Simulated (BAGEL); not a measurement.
# F2OS (thionyl fluoride), step by step

We compute the energy (HF/6-31G), then a geometry optimisation (CASSCF(2,2)/6-31G) of F2OS (thionyl fluoride). 

Program for the calculation: BAGEL 1.2.2.

**Experimental background.**

Rotational spectroscopy of the gas gives, in the A-reduction, $A = 8614.8$ MHz, $B = 8356.95$ MHz and $C = 4952.94$ MHz, as compiled in a reference work [4]. These constants include vibrational averaging, which usually leaves them a few tenths of a percent below those of the static equilibrium structure. That difference far exceeds the last digits quoted, so a calculation without vibrational corrections should not be judged by them.

The molecule is pyramidal, with sulfur at the apex. Compiled bond lengths are $141.2$ pm for S–O [1] and $1.585 \pm 0.005$ Å for S–F [2]. The F–S–O angle is $106.8^\circ$ [1] and the F–S–F angle $92.8 \pm 1^\circ$ [2]. A rigid molecule built from these four values, with the most abundant isotopes, reproduces the three rotational constants to roughly $0.1\,\%$. This shows that the figures are mutually consistent, but not that they are independent.

The total dipole moment is $1.63$ D, also a compiled value [3]. By symmetry it lies in the mirror plane that contains the S–O bond.

The F 1s binding energy depends most on an outside calibration. Gas-phase photoelectron spectroscopy with Mg K$\alpha$ radiation puts it at $693.6$ eV, on a scale where F 1s of CHF$_3$ lies at $694.4$ eV [5]. Any revision of that reference moves the value equally. A Hartree–Fock orbital energy omits the relaxation around the core hole and so overestimates the binding energy.

Sources

[1] a printed reference work, on bond angles and electron pair repulsion in molecules
[2] a printed reference work, on bond lengths and angles of inorganic molecules
[3] a printed reference work, on dielectric and dipole properties of inorganic substances
[4] a printed reference work, on rotational and centrifugal distortion constants of asymmetric rotors
[5] a printed reference work, on fluorine core-level binding energies from photoelectron spectroscopy

This is context; the session makes no direct comparison.

## (1) Starting point

The species is F2OS (4 atoms), typed as a singlet with charge 0. As SMILES, `O=S(F)F`. The shape was changed from the relaxed one by the stated rule.

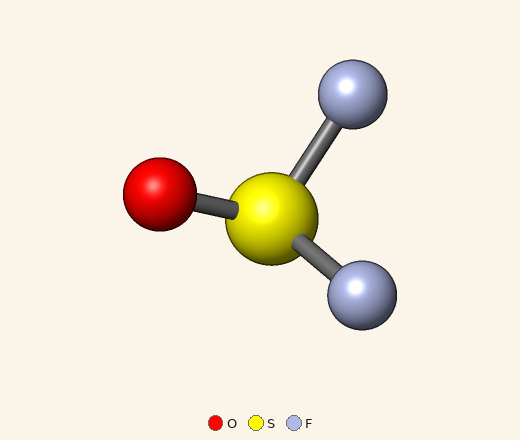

The structure, seen from a chosen angle (oxygen red, sulfur yellow, fluorine light blue).

## (2) The energy at HF/6-31G (density fitting with svp-jkfit) (run 1)

Contents of hf.json:

```json
{ "bagel": [

{
  "title": "molecule",
  "basis": "6-31g",
  "df_basis": "svp-jkfit",
  "angstrom": "false",
  "geometry": [
    { "atom": "O", "xyz": [     1.75206525,     0.15592886,    -1.86916401 ] },
    { "atom": "S", "xyz": [    -0.26740947,    -0.83753229,    -0.41677721 ] },
    { "atom": "F", "xyz": [    -2.17427919,     1.49014920,    -0.06617443 ] },
    { "atom": "F", "xyz": [     0.63728179,    -0.81103266,     2.39547920 ] }
  ]
},

{
  "title": "hf"
},

{
  "title": "print",
  "file": "orbitals.molden",
  "orbitals": "true"
}

]}
```

The run is started by

```
$ BAGEL_NUM_THREADS=1 BAGEL hf.json > hf.out
```

Output:

```text
* using 1 threads per process

  ===============================================================
  ===============================================================

  *** Geometry ***

  { "atom" : "O", "xyz" : [      1.752065,      0.155929,     -1.869164 ] },
  { "atom" : "S", "xyz" : [     -0.267409,     -0.837532,     -0.416777 ] },
  { "atom" : "F", "xyz" : [     -2.174279,      1.490149,     -0.066174 ] },
  { "atom" : "F", "xyz" : [      0.637282,     -0.811033,      2.395479 ] },

  Number of auxiliary basis functions:      359

  Since a DF basis is specified, we compute 2- and 3-index integrals:
    o Being stored without compression. Storage requirement is 0.005 GB

  Number of basis functions:       40
  Number of electrons      :       42

    * METHOD: MOLECULE                             0.13

  *** RHF ***

  === Nuclear Repulsion ===
   194.3979140653

      * DIIS with orbital gradients will be used.

  === RHF iteration (6-31g) ===
      0       -670.60680834          0.04010434           0.03
      1       -670.76764306          0.03074014           0.03
      2       -670.90845901          0.00380534           0.03
      3       -670.91106715          0.00130094           0.03
      4       -670.91192945          0.00035895           0.03
      5       -670.91202259          0.00008696           0.03
      6       -670.91202562          0.00003870           0.03
      7       -670.91202593          0.00000797           0.03
      8       -670.91202596          0.00000301           0.03
      9       -670.91202596          0.00000128           0.03
     10       -670.91202596          0.00000039           0.03
     11       -670.91202596          0.00000018           0.03
     12       -670.91202596          0.00000008           0.03
     13       -670.91202596          0.00000003           0.03
     14       -670.91202596          0.00000001           0.03
     15       -670.91202596          0.00000000           0.03
    * SCF iteration converged.

    * Permanent dipole moment:
           (    0.666026,     1.021864,     0.028051) a.u.

    * METHOD: HF                                   0.58

    * METHOD: PRINT                                0.01

  ===============================================================
```

It took 1 s on 1 thread of Intel Xeon Platinum 8488C (Sapphire Rapids), shared host; peak memory 0.23 GiB.

## (3) A structure relaxation at CASSCF(2,2)/6-31G (density fitting with svp-jkfit, 2 states averaged) (run 2)

Contents of input.json:

```json
{ "bagel": [

{
  "title": "molecule",
  "basis": "6-31g",
  "df_basis": "svp-jkfit",
  "geometry": [
    { "atom": "O", "xyz": [  1.75206525,  0.15592886, -1.86916401 ] },
    { "atom": "S", "xyz": [ -0.26740947, -0.83753229, -0.41677721 ] },
    { "atom": "F", "xyz": [ -2.17427919,  1.49014920, -0.06617443 ] },
    { "atom": "F", "xyz": [  0.63728179, -0.81103266,  2.39547920 ] }
  ]
},
{ "title": "hf" },
{
  "title": "optimize",
  "opttype": "energy",
  "target": 0,
  "redundant": true,
  "maxiter": 40,
  "method": [
    {
      "title": "casscf",
      "nstate": 2,
      "nact": 2,
      "nclosed": 20,
      "active": [10, 22],
      "maxiter": 200,
      "natocc": true
    }
  ]
}

]}
```

The run is started by

```
$ BAGEL_NUM_THREADS=1 BAGEL input.json > input.out
```

Output:

```text
* using 1 threads per process

  ===============================================================
  ===============================================================

  *** Geometry ***

  { "atom" : "O", "xyz" : [      1.752065,      0.155929,     -1.869164 ] },
  { "atom" : "S", "xyz" : [     -0.267409,     -0.837532,     -0.416777 ] },
  { "atom" : "F", "xyz" : [     -2.174279,      1.490149,     -0.066174 ] },
  { "atom" : "F", "xyz" : [      0.637282,     -0.811033,      2.395479 ] },

  Number of auxiliary basis functions:      359

  Since a DF basis is specified, we compute 2- and 3-index integrals:
    o Being stored without compression. Storage requirement is 0.005 GB

  Number of basis functions:       40
  Number of electrons      :       42

    * METHOD: MOLECULE                             0.15

  *** RHF ***

  === Nuclear Repulsion ===
   194.3979140653

      * DIIS with orbital gradients will be used.

  === RHF iteration (6-31g) ===
      0       -670.60680834          0.04010434           0.03
      1       -670.76764306          0.03074014           0.03
      2       -670.90845901          0.00380534           0.03
      3       -670.91106715          0.00130094           0.03
      4       -670.91192945          0.00035895           0.03
      5       -670.91202259          0.00008696           0.03
      6       -670.91202562          0.00003870           0.03
      7       -670.91202593          0.00000797           0.03
      8       -670.91202596          0.00000301           0.03
      9       -670.91202596          0.00000128           0.03
     10       -670.91202596          0.00000039           0.03
     11       -670.91202596          0.00000018           0.03
     12       -670.91202596          0.00000008           0.03
     13       -670.91202596          0.00000003           0.03
     14       -670.91202596          0.00000001           0.03
     15       -670.91202596          0.00000000           0.03
    * SCF iteration converged.

    * Permanent dipole moment:
           (    0.666026,     1.021864,     0.028051) a.u.

    * METHOD: HF                                   0.57

    o Connectivitiy analysis
       bond:       0     1     bond length    2.6786 bohr
       bond:       1     2     bond length    3.0294 bohr
       bond:       1     3     bond length    2.9543 bohr
      Redundant internal coordinate generated (dim = 7)
    * Use approximate Hessian for optimization
    o Connectivitiy analysis
       bond:       0     1     bond length    2.6786 bohr
       bond:       1     2     bond length    3.0294 bohr
       bond:       1     3     bond length    2.9543 bohr
      Redundant internal coordinate generated (dim = 7)
  ---------------------------
      CASSCF calculation
  ---------------------------

    ==== Active orbitals : =====
         Orbital 10
         Orbital 22
    ============================

    * nstate   :      2
    * nclosed  :     20
    * nact     :      2
    * nvirt    :     18
  === CASSCF iteration (6-31g) ===

    * Using the second-order algorithm

      0  0      -670.91220386     2.41e-02      0.01
      0  1      -669.45364437     0.00e+00      0.01

      1  0      -670.90136344     5.16e-03      0.26
      1  1      -669.50095347     0.00e+00      0.26

      2  0      -670.89571330     2.02e-02      0.24
      2  1      -669.74334267     0.00e+00      0.24

      3  0      -670.89717808     9.27e-03      0.12
      3  1      -670.49432069     0.00e+00      0.12

      4  0      -670.89554803     1.82e-02      0.11
      4  1      -670.56712622     0.00e+00      0.11

      5  0      -670.88214728     2.25e-02      0.10
      5  1      -670.63902710     0.00e+00      0.10

      6  0      -670.89489911     1.82e-03      0.10
      6  1      -670.66908862     0.00e+00      0.10

      7  0      -670.89649034     1.81e-04      0.10
      7  1      -670.66847658     0.00e+00      0.10

      8  0      -670.89655084     4.07e-05      0.10
      8  1      -670.66842817     0.00e+00      0.10

      9  0      -670.89655615     1.24e-05      0.13
      9  1      -670.66842386     0.00e+00      0.13

     10  0      -670.89655775     3.76e-06      0.11
     10  1      -670.66842236     0.00e+00      0.11

     11  0      -670.89655824     1.14e-06      0.11
     11  1      -670.66842188     0.00e+00      0.11

     12  0      -670.89655839     3.48e-07      0.10
     12  1      -670.66842173     0.00e+00      0.10

     13  0      -670.89655843     1.06e-07      0.10
     13  1      -670.66842169     0.00e+00      0.10

     14  0      -670.89655845     3.22e-08      0.09
     14  1      -670.66842167     0.00e+00      0.09

     15  0      -670.89655845     9.76e-09      0.09
     15  1      -670.66842167     0.00e+00      0.09

    * Second-order optimization converged. *

     guess   0:   closed 1.                   open ..
     guess   1:   closed ..                   open 11

  === FCI iteration ===

      0  0      -670.89626078     7.41e-03      0.00
      0  1      -670.66842159     1.02e-04      0.00

      1  0 *    -670.89655845     1.98e-15      0.00
      1  1 *    -670.66842167     3.55e-16      0.00

     * ci vector, state   0, <S^2> = 0.0000
       2.     0.9995994240

     * ci vector, state   1, <S^2> = 0.0000
       ba     0.7069662162
       ab     0.7069662162
    * Permanent dipole moment: Unrelaxed
           (    0.989387,     1.137261,    -0.258445) a.u.

  === CASSCF Z-vector iteration ===

         0      0.0016897768     0.0020349596      0.05
         1      0.0005173661     0.0036160201      0.06
         2      0.0002858536     0.0027794912      0.07
         3      0.0002327006     0.0034148750      0.07
         4      0.0002515023     0.0012089900      0.05
         5      0.0001657073     0.0008090721      0.05
         6      0.0000993999     0.0004626262      0.07
         7      0.0000530538     0.0001271962      0.07
         8      0.0000207398     0.0000313189      0.06
         9      0.0000096569     0.0000252105      0.06
        10      0.0000050705     0.0000117159      0.06
        11      0.0000031130     0.0000022087      0.06
        12      0.0000023369     0.0000131452      0.06
        13      0.0000014594     0.0000057557      0.06
        14      0.0000007330     0.0000004030      0.05
        15      0.0000003414     0.0000006527      0.06
        16      0.0000001174     0.0000005048      0.06
        17      0.0000000336     0.0000004197      0.05
        18      0.0000000162     0.0000002354      0.05
        19      0.0000000073     0.0000000482      0.06
        20      0.0000000018     0.0000000057      0.05
    * Permanent dipole moment: Relaxed
           (    0.716498,     1.054717,     0.003235) a.u.

  * Nuclear energy gradient

    o Atom   0
        x         -0.1154499505
        y         -0.0488153539
        z          0.0864200664
    o Atom   1
        x          0.0954905190
        y          0.1012696103
        z          0.0364386451
    o Atom   2
        x          0.0486625823
        y         -0.0511643126
        z         -0.0144562577
    o Atom   3
        x         -0.0287031508
        y         -0.0012899438
        z         -0.1084024538
  * Gradient computed with                              2.56

  === Convergence status ===

                         Maximum     Tolerance   Converged?
  * Gradient            0.115450      0.000300           No
  * Displacement        0.101992      0.001200           No
  * Energy change    -670.896558      0.000001           No

  *** Geometry optimization started ***
     iter         energy               grad rms       time

      1       -670.89655845          0.07167825        4.47
      2       -670.92239883          0.02630177        3.70
      3       -670.92758783          0.00916951        3.51
      4       -670.92825961          0.00372546        3.03
      5       -670.92836286          0.00143115        3.10
      6       -670.92838307          0.00021979        3.26
      7       -670.92838535          0.00014850        2.56
      8       -670.92838596          0.00019682        3.27
      9       -670.92838618          0.00012287        3.11
     10       -670.92838611          0.00012469        3.20
     11       -670.92838705          0.00003225        3.60

  *** Geometry ***

  { "atom" : "O", "xyz" : [      1.914711,      0.182289,     -2.032155 ] },
  { "atom" : "S", "xyz" : [     -0.254164,     -0.878903,     -0.467377 ] },
  { "atom" : "F", "xyz" : [     -2.350035,      1.490202,     -0.030189 ] },
  { "atom" : "F", "xyz" : [      0.644917,     -0.760969,      2.594330 ] },

    * METHOD: OPTIMIZE                            36.83

  ===============================================================
```

It took 38 s on 1 thread of Intel Xeon Platinum 8488C (Sapphire Rapids), shared host; peak memory 0.23 GiB.

The path in brief:

```csv
step,energy from the first frame kept (eV),largest force (eV/Å)
0,0.0000,7.8290
1,-0.7032,2.8528
2,-0.8444,1.1910
3,-0.8626,0.5386
4,-0.8654,0.1944
5,-0.8660,0.0259
6,-0.8661,0.0186
7,-0.8661,0.0268
8,-0.8661,0.0169
9,-0.8661,0.0171
10,-0.8661,0.0048
```

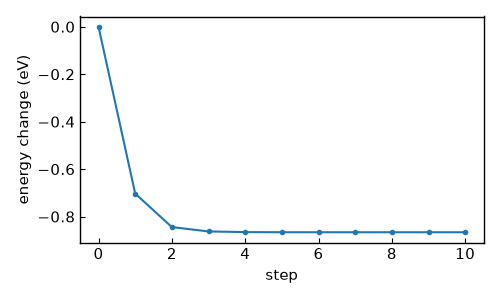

Energy along the run.

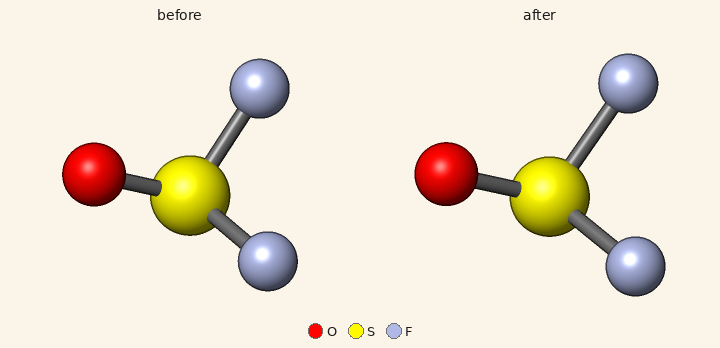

Before and after, at one scale.

After the run. Bond lengths: O1–S2 1.523 Å, S2–F3 1.690 Å, S2–F4 1.690 Å. Angles: O1–S2–F3 107.2°, O1–S2–F4 107.2°, F3–S2–F4 91.5°.

## (4) Summary of results

| quantity | value |
| --- | --- |
| run 1, HF/6-31G: total energy | -670.91203 Eh |
| run 1, HF/6-31G: dipole moment | 3.10 D |
| run 1, HF/6-31G: HOMO energy | -13.80 eV |
| run 1, HF/6-31G: LUMO energy | 2.22 eV |
| run 1, HF/6-31G: HOMO–LUMO gap | 16.02 eV |
| run 2, CASSCF(2,2)/6-31G: energy of root 0 | -670.92839 Eh |

**Reading.** The optimisation (run 2, CASSCF(2,2)/6-31G) took 11 steps and changed the energy by -0.866 eV.
